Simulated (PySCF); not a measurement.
# SOF₂: core binding energies at several levels of theory

How much do the core binding energies of SOF₂ (`O=S(F)F`) depend on the level of theory, and what does each level cost?

The runs use PySCF 2.14.0, with density-fitted response routines of our own; the level of theory stands in each step. All values are computed, except where a source is named. Atoms are numbered from 0 throughout.

**Experimental background.**

Rotational spectroscopy of the gas gives, in the A-reduction, $A = 8614.8$ MHz, $B = 8356.95$ MHz and $C = 4952.94$ MHz, as compiled in a reference work [4]. These constants include vibrational averaging, which usually leaves them a few tenths of a percent below those of the static equilibrium structure. That difference far exceeds the last digits quoted, so a calculation without vibrational corrections should not be judged by them.

The molecule is pyramidal, with sulfur at the apex. Compiled bond lengths are $141.2$ pm for S–O [1] and $1.585 \pm 0.005$ Å for S–F [2]. The F–S–O angle is $106.8^\circ$ [1] and the F–S–F angle $92.8 \pm 1^\circ$ [2]. A rigid molecule built from these four values, with the most abundant isotopes, reproduces the three rotational constants to roughly $0.1\,\%$. This shows that the figures are mutually consistent, but not that they are independent.

The total dipole moment is $1.63$ D, also a compiled value [3]. By symmetry it lies in the mirror plane that contains the S–O bond.

The F 1s binding energy depends most on an outside calibration. Gas-phase photoelectron spectroscopy with Mg K$\alpha$ radiation puts it at $693.6$ eV, on a scale where F 1s of CHF$_3$ lies at $694.4$ eV [5]. Any revision of that reference moves the value equally. A Hartree–Fock orbital energy omits the relaxation around the core hole and so overestimates the binding energy.

Sources

[1] a printed reference work, on bond angles and electron pair repulsion in molecules
[2] a printed reference work, on bond lengths and angles of inorganic molecules
[3] a printed reference work, on dielectric and dipole properties of inorganic substances
[4] a printed reference work, on rotational and centrifugal distortion constants of asymmetric rotors
[5] a printed reference work, on fluorine core-level binding energies from photoelectron spectroscopy

The runs below aren't set against these values.

## Step 1: The starting structure

4 atoms, charge 0, multiplicity 1; geometry from: GFN2-xTB. The atoms were then displaced at random by about 0.01 Å, so the start is not that level's minimum.

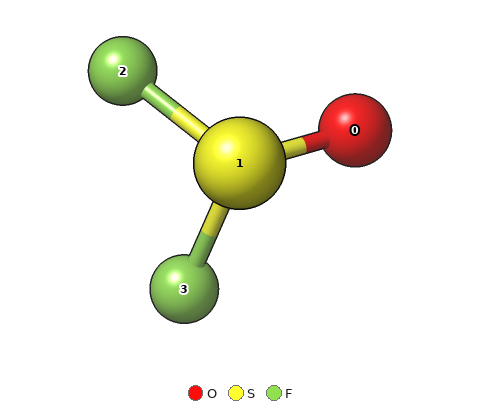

As it starts; oxygen red, sulfur yellow, fluorine green, atoms numbered.

## Step 2: Geometry optimisation at PBE0-D3(BJ)/def2-SVP

What the job is given:

```
{"job": {"xc": "PBE0", "basis": "def2-SVP", "d3": "d3bj", "grid": 1, "shake": 0.01, "kind": "geom"}, "charge": 0, "multiplicity": 1}
O      1.413110    -0.126400    -0.165510
S      0.154370    -0.014860     0.506180
F     -0.703730     1.252520    -0.189910
F     -0.825750    -1.136630    -0.183760
```

Run with:

```console
$ OMP_NUM_THREADS=1 python probes_run.py task.json out
```

One launch serves the whole session: the jobs run in the order shown.

What it wrote:

```text
step   0  E = -672.30131140  max force = 0.029291
step   1  E = -672.29733872  max force = 0.042590
step   2  E = -672.30265925  max force = 0.022674
step   3  E = -672.30381020  max force = 0.002157
step   4  E = -672.30382364  max force = 0.001026
step   5  E = -672.30382883  max force = 0.000274
optimisation converged
```

Wall time 10 s (1 thread of Arm Neoverse N1, shared host); peak memory 0.28 GiB.

The steps of the relaxation: (the energy doesn't fall at every step)

```
step  energy from step 0 (eV)  largest force component (eV/Å)
   0                   0.0000                          1.5062
   1                   0.1081                          2.1901
   2                  -0.0367                          1.1659
   3                  -0.0680                          0.1109
   4                  -0.0684                          0.0528
   5                  -0.0685                          0.0141
```

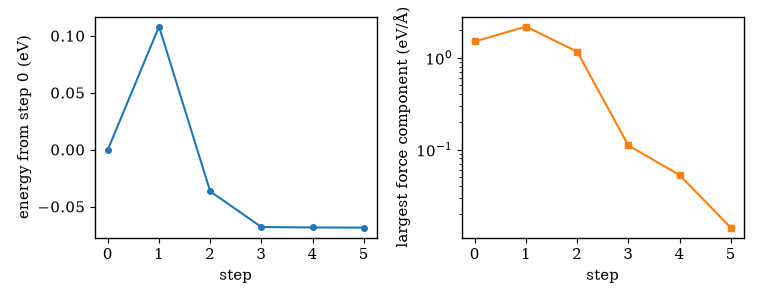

Energy and force, step by step.

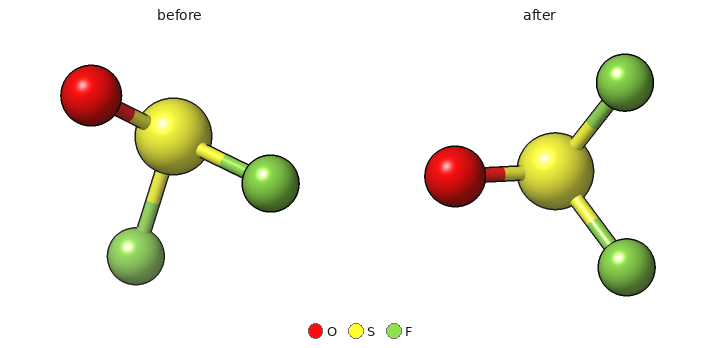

The geometry before (left) and after (right).

Distances of close pairs at the start and the end, largest changes first:

```csv
bond,before (Å),after (Å),change (Å)
S1–F2,1.681,1.616,-0.065
S1–F3,1.642,1.616,-0.025
O0–S1,1.431,1.437,+0.006
```

The end geometry stands in the next job.

| at the end point | value |
| --- | --- |
| point group (found at 0.08 Å tolerance) | Cs |
| rotational constants (GHz, main isotopes) | 8.294, 8.064, 4.781 |
| dipole moment (D) | 1.85 |

## Step 3: Core-electron binding energies: SCAN, X2C

What the job is given:

```
{"job": {"kind": "xps"}, "charge": 0, "multiplicity": 1}
O      0.866433    -0.949649    -0.597255
S     -0.042971    -0.377630     0.357019
F      0.511565     1.103122     0.692051
F     -1.297167     0.198876    -0.484151
```

Method: delta-SCF UKS SCAN, pcX-2 on the ionised atom, pcseg-1 elsewhere, spin-free X2C.

What it wrote:

```text
ground state, core basis on atom 0 (O), 91 functions
  cycle   1  E = -673.96767604  |g| = 1.08e+00
  cycle   2  E = -672.06038523  |g| = 3.08e+00
  cycle   3  E = -674.06093578  |g| = 8.11e-01
  cycle   4  E = -674.17831738  |g| = 1.73e-01
  cycle   5  E = -674.18313349  |g| = 2.70e-02
  cycle   6  E = -674.18331597  |g| = 5.55e-03
  cycle   7  E = -674.18331909  |g| = 4.72e-03
  cycle   8  E = -674.18332355  |g| = 1.25e-03
  cycle   9  E = -674.18332256  |g| = 9.15e-05
  E(ground) = -674.19389309 Eh
hole in O 1s of atom 0
  cycle   1  E = -653.51901565  |g| = 2.23e+00
  cycle   2  E = -652.70196991  |g| = 2.42e+00
  cycle   3  E = -654.09390949  |g| = 8.38e-01
  cycle   4  E = -654.20176448  |g| = 6.29e-01
  cycle   5  E = -654.33429105  |g| = 1.18e-01
  cycle   6  E = -654.33918028  |g| = 3.00e-02
  cycle   7  E = -654.33954253  |g| = 4.14e-03
  cycle   8  E = -654.33954771  |g| = 4.39e-03
  cycle   9  E = -654.33955217  |g| = 2.25e-03
  cycle  10  E = -654.33955351  |g| = 3.96e-04
  E(ion) = -654.35457807 Eh   <S^2> = 0.7665   hole on atom = 1.000   binding energy = 539.855 eV
ground state, core basis on atom 1 (S), 102 functions
  cycle   1  E = -674.33922803  |g| = 4.24e-01
  cycle   2  E = -674.33032972  |g| = 2.41e-01
  cycle   3  E = -674.30436814  |g| = 4.31e-01
  cycle   4  E = -674.34076030  |g| = 4.85e-02
  cycle   5  E = -674.34111969  |g| = 1.61e-02
  cycle   6  E = -674.34116263  |g| = 2.09e-03
  cycle   7  E = -674.34116410  |g| = 7.55e-04
  cycle   8  E = -674.34116570  |g| = 8.32e-04
  cycle   9  E = -674.34116494  |g| = 1.20e-04
  E(ground) = -674.33562584 Eh
hole in S 1s of atom 1
  cycle   1  E = -581.87820239  |g| = 5.07e+00
  cycle   2  E = -580.90059066  |g| = 2.95e+00
  cycle   3  E = -580.83874247  |g| = 2.22e+00
  cycle   4  E = -582.93848649  |g| = 4.87e-01
  cycle   5  E = -582.87125801  |g| = 6.22e-01
  cycle   6  E = -583.00813862  |g| = 2.18e-01
  cycle   7  E = -583.02554056  |g| = 2.69e-02
  cycle   8  E = -583.02580671  |g| = 5.43e-03
  cycle   9  E = -583.02581070  |g| = 4.58e-03
  cycle  10  E = -583.02581578  |g| = 3.18e-03
  cycle  11  E = -583.02581899  |g| = 4.12e-04
  E(ion) = -583.01770067 Eh   <S^2> = 0.7526   hole on atom = 1.000   binding energy = 2484.887 eV
hole in S 2p of atom 1
  cycle   1  E = -667.45897646  |g| = 1.53e+00
  cycle   2  E = -666.50372613  |g| = 2.08e+00
  cycle   3  E = -667.45127153  |g| = 9.97e-01
  cycle   4  E = -667.78663610  |g| = 3.90e-01
  cycle   5  E = -667.79945489  |g| = 3.51e-01
  cycle   6  E = -667.84608266  |g| = 2.69e-02
  cycle   7  E = -667.84634155  |g| = 8.39e-03
  cycle   8  E = -667.84637330  |g| = 1.93e-03
  cycle   9  E = -667.84637416  |g| = 2.24e-03
  cycle  10  E = -667.84637511  |g| = 1.35e-03
  cycle  11  E = -667.84637715  |g| = 3.13e-04
  E(ion) = -667.85231652 Eh   <S^2> = 0.7542   hole on atom = 1.002   binding energy = 176.420 eV
  2p3/2 = 176.266 eV   2p1/2 = 177.539 eV
ground state, core basis on atom 2 (F), 91 functions
  cycle   1  E = -674.19392520  |g| = 1.42e-01
  cycle   2  E = -674.18557896  |g| = 2.24e-01
  cycle   3  E = -674.19368590  |g| = 9.21e-02
  cycle   4  E = -674.19516055  |g| = 3.17e-02
  cycle   5  E = -674.19533621  |g| = 5.06e-03
  cycle   6  E = -674.19534025  |g| = 1.85e-03
  cycle   7  E = -674.19534016  |g| = 5.08e-04
  cycle   8  E = -674.19534009  |g| = 5.78e-05
  E(ground) = -674.21149535 Eh
hole in F 1s of atom 2
  cycle   1  E = -647.78605666  |g| = 2.59e+00
  cycle   2  E = -647.40502221  |g| = 2.34e+00
  cycle   3  E = -648.30167787  |g| = 9.69e-01
  cycle   4  E = -648.26100615  |g| = 1.04e+00
  cycle   5  E = -648.66772371  |g| = 2.68e-01
  cycle   6  E = -648.68476356  |g| = 1.66e-01
  cycle   7  E = -648.69447966  |g| = 2.17e-02
  cycle   8  E = -648.69470740  |g| = 5.30e-03
  cycle   9  E = -648.69472292  |g| = 9.70e-04
  cycle  10  E = -648.69472330  |g| = 5.07e-04
  cycle  11  E = -648.69472344  |g| = 2.20e-04
  E(ion) = -648.71735085 Eh   <S^2> = 0.7600   hole on atom = 1.000   binding energy = 693.731 eV
```

Wall time 11 s (1 thread of Arm Neoverse N1, shared host); peak memory 0.31 GiB.

Binding energies by hole, beside the orbital energy of the ground state; the difference holds orbital relaxation and, for a density functional, its self-interaction error:

```
     hole  stands for              environment  ΔSCF (eV; 2p as the shell's mean)  −ε (eV)   ⟨S²⟩
O1s on O0          O0               S=O oxygen                             539.86    518.3  0.767
S1s on S1          S1  sulfur bonded to 2 F, O                            2484.89   2421.0  0.753
S2p on S1          S1  sulfur bonded to 2 F, O                             176.69    163.6  0.754
F1s on F2      F2, F3     fluorine bonded to S                             693.73    668.2  0.760
```

Each hole run stands for the others of its class of like atoms.

With the spin-orbit splitting: S1 2p3/2 176.27, 2p1/2 177.54 eV. The table gives each 2p level as the mean over the whole 2p shell (two parts 2p3/2, one part 2p1/2), which differs a little from the single hole in the log.

## Step 4: Core-electron binding energies: r2SCAN, X2C

Same as in step 3 but for these lines:

```diff
@@ -1,2 +1,2 @@
-{"job": {"kind": "xps"}, "charge": 0, "multiplicity": 1}
+{"job": {"kind": "xps", "xc": "r2SCAN"}, "charge": 0, "multiplicity": 1}
 O      0.866433    -0.949649    -0.597255
```

With the program's defaults for keys left out, this is: delta-SCF UKS r2SCAN, pcX-2 on the ionised atom, pcseg-1 elsewhere, spin-free X2C.

What it wrote:

```text
ground state, core basis on atom 0 (O), 91 functions
  cycle   1  E = -673.87030769  |g| = 1.06e+00
  cycle   2  E = -672.10556235  |g| = 2.95e+00
  cycle   3  E = -673.97258117  |g| = 7.50e-01
  cycle   4  E = -674.07488864  |g| = 1.67e-01
  cycle   5  E = -674.07949554  |g| = 3.04e-02
  cycle   6  E = -674.07971595  |g| = 6.52e-03
  cycle   7  E = -674.07972433  |g| = 1.33e-03
  cycle   8  E = -674.07972392  |g| = 1.09e-03
  cycle   9  E = -674.07972303  |g| = 9.30e-05
  E(ground) = -674.08265056 Eh
hole in O 1s of atom 0
  cycle   1  E = -653.42740246  |g| = 2.23e+00
  cycle   2  E = -652.58510046  |g| = 2.44e+00
  cycle   3  E = -654.02094082  |g| = 7.86e-01
  cycle   4  E = -654.11274324  |g| = 6.05e-01
  cycle   5  E = -654.23851564  |g| = 1.12e-01
  cycle   6  E = -654.24297984  |g| = 2.26e-02
  cycle   7  E = -654.24318234  |g| = 3.42e-03
  cycle   8  E = -654.24318362  |g| = 3.21e-03
  cycle   9  E = -654.24318845  |g| = 8.94e-04
  cycle  10  E = -654.24318796  |g| = 1.91e-04
  E(ion) = -654.24585474 Eh   <S^2> = 0.7629   hole on atom = 1.000   binding energy = 539.787 eV
ground state, core basis on atom 1 (S), 102 functions
  cycle   1  E = -674.22083341  |g| = 4.52e-01
  cycle   2  E = -674.20868138  |g| = 2.85e-01
  cycle   3  E = -674.18437382  |g| = 4.47e-01
  cycle   4  E = -674.22285724  |g| = 7.31e-02
  cycle   5  E = -674.22378224  |g| = 1.67e-02
  cycle   6  E = -674.22382907  |g| = 2.35e-03
  cycle   7  E = -674.22382888  |g| = 6.26e-04
  cycle   8  E = -674.22382960  |g| = 7.04e-05
  E(ground) = -674.22361660 Eh
hole in S 1s of atom 1
  cycle   1  E = -581.79003882  |g| = 5.08e+00
  cycle   2  E = -580.84416901  |g| = 2.94e+00
  cycle   3  E = -580.78922857  |g| = 2.21e+00
  cycle   4  E = -582.82401672  |g| = 5.25e-01
  cycle   5  E = -582.72440061  |g| = 7.12e-01
  cycle   6  E = -582.91593670  |g| = 1.82e-01
  cycle   7  E = -582.92793969  |g| = 2.44e-02
  cycle   8  E = -582.92817087  |g| = 4.35e-03
  cycle   9  E = -582.92817492  |g| = 2.44e-03
  cycle  10  E = -582.92817783  |g| = 1.19e-03
  cycle  11  E = -582.92817706  |g| = 1.14e-04
  E(ion) = -582.92883691 Eh   <S^2> = 0.7525   hole on atom = 1.000   binding energy = 2484.257 eV
hole in S 2p of atom 1
  cycle   1  E = -667.36097009  |g| = 1.52e+00
  cycle   2  E = -666.44959020  |g| = 2.03e+00
  cycle   3  E = -667.35481070  |g| = 9.89e-01
  cycle   4  E = -667.68266377  |g| = 3.97e-01
  cycle   5  E = -667.70374718  |g| = 3.28e-01
  cycle   6  E = -667.74479131  |g| = 2.81e-02
  cycle   7  E = -667.74509082  |g| = 5.58e-03
  cycle   8  E = -667.74510450  |g| = 1.39e-03
  cycle   9  E = -667.74510370  |g| = 1.14e-03
  cycle  10  E = -667.74510453  |g| = 1.93e-04
  E(ion) = -667.74491966 Eh   <S^2> = 0.7524   hole on atom = 1.002   binding energy = 176.294 eV
  2p3/2 = 176.045 eV   2p1/2 = 177.289 eV
ground state, core basis on atom 2 (F), 91 functions
  cycle   1  E = -674.10056050  |g| = 1.36e-01
  cycle   2  E = -674.09652779  |g| = 1.60e-01
  cycle   3  E = -674.09883125  |g| = 1.13e-01
  cycle   4  E = -674.10105846  |g| = 3.17e-02
  cycle   5  E = -674.10123746  |g| = 2.37e-03
  cycle   6  E = -674.10123947  |g| = 6.20e-04
  cycle   7  E = -674.10124015  |g| = 3.80e-04
  E(ground) = -674.10277445 Eh
hole in F 1s of atom 2
  cycle   1  E = -647.69576395  |g| = 2.59e+00
  cycle   2  E = -647.30352089  |g| = 2.36e+00
  cycle   3  E = -648.23329400  |g| = 9.55e-01
  cycle   4  E = -648.17644211  |g| = 1.03e+00
  cycle   5  E = -648.58666382  |g| = 2.56e-01
  cycle   6  E = -648.60244168  |g| = 1.59e-01
  cycle   7  E = -648.61141664  |g| = 2.27e-02
  cycle   8  E = -648.61166167  |g| = 5.44e-03
  cycle   9  E = -648.61167677  |g| = 6.13e-04
  cycle  10  E = -648.61167722  |g| = 2.87e-04
  E(ion) = -648.61307501 Eh   <S^2> = 0.7588   hole on atom = 1.000   binding energy = 693.610 eV
```

It took 11 s on 1 thread of Arm Neoverse N1, shared host; peak memory 0.31 GiB.

Binding energies by hole, beside the orbital energy of the ground state; the difference holds orbital relaxation and, for a density functional, its self-interaction error:

```csv
hole,stands for,environment,ΔSCF (eV; 2p as the shell's mean),−ε (eV),⟨S²⟩
O1s on O0,O0,S=O oxygen,539.79,517.7,0.763
S1s on S1,S1,"sulfur bonded to 2 F, O",2484.26,2422.5,0.753
S2p on S1,S1,"sulfur bonded to 2 F, O",176.46,163.1,0.752
F1s on F2,"F2, F3",fluorine bonded to S,693.61,668.3,0.759
```

Each hole run stands for the others of its class of like atoms.

With the spin-orbit splitting: S1 2p3/2 176.04, 2p1/2 177.29 eV. The table gives each 2p level as the mean over the whole 2p shell (two parts 2p3/2, one part 2p1/2), which differs a little from the single hole in the log.

## Step 5: Core holes by ΔSCF: B3LYP, X2C

What the job is given:

```
{"job": {"kind": "xps", "xc": "B3LYP"}, "charge": 0, "multiplicity": 1}
O      0.866433    -0.949649    -0.597255
S     -0.042971    -0.377630     0.357019
F      0.511565     1.103122     0.692051
F     -1.297167     0.198876    -0.484151
```

Method: delta-SCF UKS B3LYP, pcX-2 on the ionised atom, pcseg-1 elsewhere, spin-free X2C.

What it wrote:

```text
ground state, core basis on atom 0 (O), 91 functions
  cycle   1  E = -674.02658123  |g| = 1.07e+00
  cycle   2  E = -672.94067816  |g| = 2.52e+00
  cycle   3  E = -674.18541826  |g| = 5.46e-01
  cycle   4  E = -674.23759446  |g| = 1.22e-01
  cycle   5  E = -674.23992644  |g| = 1.87e-02
  cycle   6  E = -674.23999820  |g| = 3.94e-03
  cycle   7  E = -674.24000276  |g| = 6.50e-04
  cycle   8  E = -674.24000349  |g| = 3.04e-04
  E(ground) = -674.24048405 Eh
hole in O 1s of atom 0
  cycle   1  E = -653.59250429  |g| = 2.24e+00
  cycle   2  E = -652.98810654  |g| = 2.34e+00
  cycle   3  E = -654.29593059  |g| = 5.85e-01
  cycle   4  E = -654.33645226  |g| = 4.61e-01
  cycle   5  E = -654.40732395  |g| = 6.71e-02
  cycle   6  E = -654.40886352  |g| = 1.09e-02
  cycle   7  E = -654.40891570  |g| = 1.66e-03
  cycle   8  E = -654.40891723  |g| = 1.12e-03
  cycle   9  E = -654.40891615  |g| = 6.83e-04
  cycle  10  E = -654.40891670  |g| = 8.80e-05
  E(ion) = -654.40935732 Eh   <S^2> = 0.7588   hole on atom = 1.000   binding energy = 539.632 eV
ground state, core basis on atom 1 (S), 102 functions
  cycle   1  E = -674.38209874  |g| = 2.55e-01
  cycle   2  E = -674.37802446  |g| = 1.93e-01
  cycle   3  E = -674.37912608  |g| = 1.66e-01
  cycle   4  E = -674.38406676  |g| = 3.73e-02
  cycle   5  E = -674.38429383  |g| = 1.11e-02
  cycle   6  E = -674.38431331  |g| = 7.42e-04
  cycle   7  E = -674.38431351  |g| = 8.81e-05
  E(ground) = -674.38427331 Eh
hole in S 1s of atom 1
  cycle   1  E = -581.99183167  |g| = 5.13e+00
  cycle   2  E = -581.43564294  |g| = 2.78e+00
  cycle   3  E = -581.55949064  |g| = 1.96e+00
  cycle   4  E = -583.04053812  |g| = 5.08e-01
  cycle   5  E = -583.02726695  |g| = 5.38e-01
  cycle   6  E = -583.13464411  |g| = 9.98e-02
  cycle   7  E = -583.13800695  |g| = 1.21e-02
  cycle   8  E = -583.13806524  |g| = 1.98e-03
  cycle   9  E = -583.13806535  |g| = 9.93e-04
  cycle  10  E = -583.13806623  |g| = 7.77e-04
  cycle  11  E = -583.13806679  |g| = 1.57e-04
  E(ion) = -583.13804464 Eh   <S^2> = 0.7519   hole on atom = 1.000   binding energy = 2482.936 eV
hole in S 2p of atom 1
  cycle   1  E = -667.52196141  |g| = 1.52e+00
  cycle   2  E = -666.91273354  |g| = 1.83e+00
  cycle   3  E = -667.64267022  |g| = 8.33e-01
  cycle   4  E = -667.87796802  |g| = 2.66e-01
  cycle   5  E = -667.88847303  |g| = 2.14e-01
  cycle   6  E = -667.90496802  |g| = 1.78e-02
  cycle   7  E = -667.90509500  |g| = 1.85e-03
  cycle   8  E = -667.90509706  |g| = 7.12e-04
  cycle   9  E = -667.90509645  |g| = 4.63e-04
  E(ion) = -667.90507270 Eh   <S^2> = 0.7525   hole on atom = 1.002   binding energy = 176.308 eV
  2p3/2 = 176.050 eV   2p1/2 = 177.289 eV
ground state, core basis on atom 2 (F), 91 functions
  cycle   1  E = -674.26016562  |g| = 9.28e-02
  cycle   2  E = -674.25840968  |g| = 1.13e-01
  cycle   3  E = -674.26011281  |g| = 5.42e-02
  cycle   4  E = -674.26061161  |g| = 1.44e-02
  cycle   5  E = -674.26064630  |g| = 1.89e-03
  cycle   6  E = -674.26064827  |g| = 1.77e-04
  E(ground) = -674.26067005 Eh
hole in F 1s of atom 2
  cycle   1  E = -647.86331074  |g| = 2.61e+00
  cycle   2  E = -647.65422716  |g| = 2.28e+00
  cycle   3  E = -648.56456990  |g| = 7.50e-01
  cycle   4  E = -648.51511147  |g| = 8.19e-01
  cycle   5  E = -648.77205853  |g| = 1.49e-01
  cycle   6  E = -648.77796816  |g| = 7.88e-02
  cycle   7  E = -648.78007184  |g| = 8.87e-03
  cycle   8  E = -648.78011034  |g| = 1.60e-03
  cycle   9  E = -648.78011224  |g| = 3.96e-04
  E(ion) = -648.78011316 Eh   <S^2> = 0.7564   hole on atom = 1.000   binding energy = 693.361 eV
```

Run time: 13 s. Hardware: 1 thread of Arm Neoverse N1, shared host; peak memory 0.36 GiB.

Binding energies by hole, beside the orbital energy of the ground state; the difference holds orbital relaxation and, for a density functional, its self-interaction error:

```
     hole  stands for              environment  ΔSCF (eV; 2p as the shell's mean)  −ε (eV)   ⟨S²⟩
O1s on O0          O0               S=O oxygen                             539.63    522.4  0.759
S1s on S1          S1  sulfur bonded to 2 F, O                            2482.94   2431.5  0.752
S2p on S1          S1  sulfur bonded to 2 F, O                             176.46    166.1  0.752
F1s on F2      F2, F3     fluorine bonded to S                             693.36    673.6  0.756
```

Each hole run stands for the others of its class of like atoms.

With the spin-orbit splitting: S1 2p3/2 176.05, 2p1/2 177.29 eV. The table gives each 2p level as the mean over the whole 2p shell (two parts 2p3/2, one part 2p1/2), which differs a little from the single hole in the log.

[end of part 1 of 4]
